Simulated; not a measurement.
# One shape, several levels: quartet PO

Aim: a comparison of 6 runs (U-r2SCAN/STO-3G, U-r2SCAN0/STO-3G, UBHLYP/STO-3G, UCAM-B3LYP/STO-3G, UHSE06/STO-3G, FCI/STO-3G) of quartet PO. 

The calculation is run with an electronic-structure code.

36 further runs of the same task are left out: 5 that didn't finish, 31 set aside as unsound or not needed.

**Experimental background.**

Q: How long is the bond?
A: Ultraviolet spectroscopy gives an equilibrium length $r_e = 1.4759$ Å [6]. An older compiled distance is $147.4$ pm [5]. Another old value, $1.449$ Å [4], is too short: it disagrees with the rotational constant below, whereas $1.4759$ Å fits it.

Q: What is the rotational constant?
A: For $^{31}\mathrm{P}^{16}\mathrm{O}$ in its $X\,^2\Pi$ ground state, the compiled $B_e$ is $0.7337$ cm$^{-1}$ [1].

Q: How far is the ground state split?
A: The two components of $X\,^2\Pi$ lie $223.8$ cm$^{-1}$ apart, an old value read from the heads of electronic bands [8].

Q: How strongly does PO bind an electron?
A: Compiled electron affinities of the neutral radical are $1.092$ eV [3] and $1.11$ eV [2], the latter being the older value. Spin-orbit coupling lowers neutral PO by half the doublet splitting, so a calculation without it overestimates the affinity by roughly $0.01$ eV on this account.

Q: How strong is the bond?
A: The compiled bond energy is $141$ kcal/mol [7]. Zero-point vibration takes up roughly $2$ kcal/mol of the well depth, so a static calculation should give a larger figure than a dissociation energy counted from the lowest vibrational level.

Sources

[1] a printed reference work, on spectroscopic constants of diatomic molecules
[2] a printed reference work, on molecular dipole moments, polarizabilities and electron affinities
[3] a printed reference work, on electron affinities of atoms and small molecules
[4] a printed reference work, on dissociation energies and lengths of chemical bonds
[5] a printed reference work, on bond energies and lengths of gaseous monoxides
[6] a printed reference work, on gas-phase molecular structures of inorganic molecules
[7] a printed reference work, on lone pairs, electronegativity and diatomic bond energies
[8] a printed reference work, on spectroscopic constants of diatomic molecules

This is context; the session makes no direct comparison.

**1. The molecule**

The species is PO (2 atoms), meant as a quartet with charge 0. As SMILES of the parent species, `O=[P]`. The coordinates come from a PBE0-D4/def2-TZVP relaxation. That shape belongs to the parent species and isn't relaxed for this state.

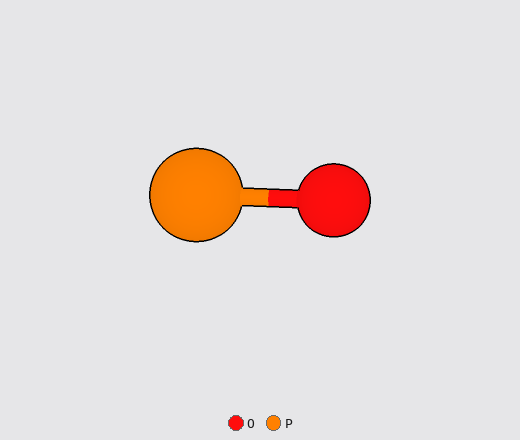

The structure, seen from a chosen angle (oxygen red, phosphorus orange).

**2. The energy at U-r2SCAN/STO-3G (run 1)**

Input file input.yaml:

```yaml
crystal:
  periodic: [false, false, false]
  atoms:
    - {symbol: O, position_ang: [0.000000, -0.000000, -0.009450]}
    - {symbol: P, position_ang: [-0.000000, 0.000000, 1.464540]}
basis:
  gaussian:
    orbitals: STO-3G
magnetization:
  spin_polarized: true
  initial_magnetization: 3
hamiltonian:
  xc: {name: r2SCAN}
accuracy: high
```

The run is started by

```bash
$ dft run input.yaml --threads 1 --pin off --max-ram 3480MiB --events-out events.jsonl --progress --plain --runs-dir runs
```

Log:

```text
Warning: RAYON_NUM_THREADS=1 ignored (pool sized by the plan → 1); use --threads N
Functional definition: r2SCAN
  name "r2SCAN"
  parameter k0 = 0.174
  parameter k1 = 0.065
  parameter a1 = 4.9479
  exchange = r2scan_x(k0 = k0, k1 = k1, a1 = a1)
  correlation = r2scan_c
224 factors; integrals over basis functions are off by at most 1.2e-8 eV
mean field evaluation 1: about -11193.5908 eV, gradient 9.1e0 eV
mean field evaluation 2: about -11188.3930 eV, gradient 2.9e1 eV
mean field evaluation 4: about -11194.2351 eV, gradient 7.8e-2 eV
mean field evaluation 8: about -11194.2317 eV, gradient 5.6e-4 eV
mean field evaluation 16: about -11194.2317 eV, gradient 7.4e-7 eV
mean field evaluation 32: about -11194.4754 eV, gradient 3.7e-2 eV
mean field evaluation 64: about -11194.3433 eV, gradient 3.2e0 eV
mean field -11194.47539978 eV, -411.3893830538 hartree, gradient 2.2e-9 eV, S^2 3.753511; 7 other end points of the search recorded, 0 dependent functions left out
reference -11194.47540014 eV, -411.3893830671 hartree; 13, 10 occupied and 1, 4 virtual orbitals, 224 factors
Total energy: -11194.47540014 eV, -411.3893830671 hartree
```

It took 7.2 s on 1 thread of Intel Xeon Platinum 8488C (Sapphire Rapids), shared host; peak memory 0.18 GiB.

**3. The energy at U-r2SCAN0/STO-3G (run 2)**

Input file run.yaml:

```yaml
basis:
  gaussian: {orbitals: STO-3G}
crystal:
  periodic: [false, false, false]
  atoms:
    - {symbol: O, position_ang: [0.000000, -0.000000, -0.009450]}
    - {symbol: P, position_ang: [-0.000000, 0.000000, 1.464540]}
magnetization: {spin_polarized: true, initial_magnetization: 3}
hamiltonian: {xc: {name: r2SCAN0}}
accuracy: high
```

The run is started by

```bash
$ dft run run.yaml --threads 1 --pin off --max-ram 3480MiB --events-out events.jsonl --progress --plain --runs-dir runs
```

Log:

```text
Warning: RAYON_NUM_THREADS=1 ignored (pool sized by the plan → 1); use --threads N
Functional definition: r2SCAN0
  name "r2SCAN0"
  parameter a = 0.25
  parameter k0 = 0.174
  parameter k1 = 0.065
  parameter a1 = 4.9479
  exchange = (1 - a)*r2scan_x(k0 = k0, k1 = k1, a1 = a1) + a*exact_x
  correlation = r2scan_c
224 factors; integrals over basis functions are off by at most 1.2e-8 eV
mean field evaluation 1: about -11193.6264 eV, gradient 8.0e0 eV
mean field evaluation 2: about -11192.3708 eV, gradient 1.6e1 eV
mean field evaluation 4: about -11194.1626 eV, gradient 2.0e-1 eV
mean field evaluation 8: about -11194.1758 eV, gradient 2.8e-3 eV
mean field evaluation 16: about -11194.1758 eV, gradient 4.7e-7 eV
mean field evaluation 32: about -11194.7826 eV, gradient 3.9e-4 eV
mean field -11194.78260414 eV, -411.4006726061 hartree, gradient 2.0e-9 eV, S^2 3.754354; 4 other end points of the search recorded, 0 dependent functions left out
reference -11194.78260442 eV, -411.4006726163 hartree; 13, 10 occupied and 1, 4 virtual orbitals, 224 factors
Total energy: -11194.78260442 eV, -411.4006726163 hartree
```

It took 3.9 s on 1 thread of Intel Xeon Platinum 8488C (Sapphire Rapids), shared host; peak memory 0.18 GiB.

Runs 3 to 4 aren't shown in full; the table further down has their settings and results.

**4. The energy at UHSE06/STO-3G (run 5)**

Input file in.yaml:

```yaml
crystal:
  periodic: [false, false, false]
  atoms:
    - {symbol: O, position_ang: [0.000000, -0.000000, -0.009450]}
    - {symbol: P, position_ang: [-0.000000, 0.000000, 1.464540]}
basis:
  gaussian: {orbitals: STO-3G}
magnetization: {spin_polarized: true, initial_magnetization: 3}
hamiltonian: {xc: {name: HSE06}}
accuracy: high
```

The run is started by

```bash
$ dft run in.yaml --threads 1 --pin off --max-ram 3480MiB --events-out events.jsonl --progress --plain --runs-dir runs
```

Log:

```text
Warning: RAYON_NUM_THREADS=1 ignored (pool sized by the plan → 1); use --threads N
Functional definition: HSE06
  name "HSE06"
  parameter a = 0.25
  parameter omega = 0.11/bohr
  exchange = pbe_x - a*pbe_x_sr(omega) + a*exact_x_sr(omega)
  correlation = pbe_c
224 factors; integrals over basis functions are off by at most 1.2e-8 eV
42 factors; integrals over basis functions are off by at most 1.0e-9 eV
mean field evaluation 1: about -11189.2430 eV, gradient 8.3e0 eV
mean field evaluation 2: about -11186.6057 eV, gradient 2.1e1 eV
mean field evaluation 4: about -11189.8104 eV, gradient 1.1e-1 eV
mean field evaluation 8: about -11189.8238 eV, gradient 9.0e-4 eV
mean field evaluation 16: about -11189.8238 eV, gradient 1.5e-8 eV
mean field evaluation 32: about -11190.2582 eV, gradient 6.2e-8 eV
mean field -11190.25816621 eV, -411.2344025789 hartree, gradient 3.2e-9 eV, S^2 3.752661; 4 other end points of the search recorded, 0 dependent functions left out
reference -11190.25816728 eV, -411.2344026182 hartree; 13, 10 occupied and 1, 4 virtual orbitals, 224 factors
Total energy: -11190.25816728 eV, -411.2344026182 hartree
```

Run time: 1.6 s. Hardware: 1 thread of Intel Xeon Platinum 8488C (Sapphire Rapids), shared host; peak memory 0.12 GiB.

**5. The energy at FCI/STO-3G (run 6)**

Input file job.yaml:

```yaml
basis:
  gaussian:
    orbitals: STO-3G
crystal:
  periodic: [false, false, false]
  atoms:
    - {symbol: O, position_ang: [0.000000, -0.000000, -0.009450]}
    - {symbol: P, position_ang: [-0.000000, 0.000000, 1.464540]}
magnetization:
  spin_polarized: true
  initial_magnetization: 3
correlation:
  method: fci
  frozen_orbitals: {O: 1, P: 5}
accuracy: high
```

The run is started by

```bash
$ dft run job.yaml --threads 1 --pin off --max-ram 3480MiB --events-out events.jsonl --progress --plain --runs-dir runs
```

Log:

```text
Warning: RAYON_NUM_THREADS=1 ignored (pool sized by the plan → 1); use --threads N
Functional definition: HF
  name "HF"
  exchange = exact_x
  correlation = 0
224 factors; integrals over basis functions are off by at most 1.2e-8 eV
mean field evaluation 1: about -11171.1501 eV, gradient 6.2e0 eV
mean field evaluation 2: about -11171.2031 eV, gradient 6.2e0 eV
mean field evaluation 4: about -11171.7191 eV, gradient 1.8e0 eV
mean field evaluation 8: about -11171.9082 eV, gradient 8.0e-4 eV
mean field evaluation 16: about -11172.0442 eV, gradient 9.7e-1 eV
mean field evaluation 32: about -11171.1501 eV, gradient 6.2e0 eV
mean field evaluation 64: about -11173.4105 eV, gradient 1.3e0 eV
mean field -11173.43065677 eV, -410.6160030131 hartree, gradient 4.2e-8 eV, S^2 3.758586; 9 other end points of the search recorded, 0 dependent functions left out
determinant -11173.43065677 eV, -410.6160030131 hartree, with singles and doubles -11174.22220557 eV, -410.6450918950 hartree
determinant -11171.90791412 eV, -410.5600432526 hartree, with singles and doubles -11173.46994479 eV, -410.6174468210 hartree
6 core orbitals not correlated: weight in the atoms' cores, before any rotation towards them, 1.000 or more for the frozen orbitals, at most 0.000 for the correlated occupied ones
reference -11173.34958744 eV, -410.6130237701 hartree; 7, 4 occupied and 1, 4 virtual orbitals, 224 factors
state -11174.24740337 eV, -410.6460178970 hartree
Total energy: -11174.24740337 eV, -410.6460178970 hartree
```

Run time: 0.22 s. Hardware: 1 thread of Intel Xeon Platinum 8488C (Sapphire Rapids), shared host.

**6. All runs side by side**

| run | level | frozen core orbitals | energy (Eh) | ⟨S²⟩ | wall time |
| --- | --- | --- | --- | --- | --- |
| 1 | U-r2SCAN/STO-3G | – | -411.389383 | 3.754 | 7.2 s |
| 2 | U-r2SCAN0/STO-3G | – | -411.400673 | 3.754 | 3.9 s |
| 3 | UBHLYP/STO-3G | – | -411.428055 | 3.754 | 1.3 s |
| 4 | UCAM-B3LYP/STO-3G | – | -411.384422 | 3.752 | 1.6 s |
| 5 | UHSE06/STO-3G | – | -411.234403 | 3.753 | 1.6 s |
| 6 | FCI/STO-3G | 6 | -410.646018 | – | 0.22 s |

**7. Results**

| quantity | value |
| --- | --- |
| run 6: total energy | -410.64602 Eh |
| run 6: correlation energy (6 core orbitals frozen) | -33.0 mEh |

In words: Totals of different functionals can't be ranked against each other. In runs 1, 2, 3, 4, 5, 6 the basis is minimal, so the values are rough. All runs together took 16 s, the longest 7.2 s.
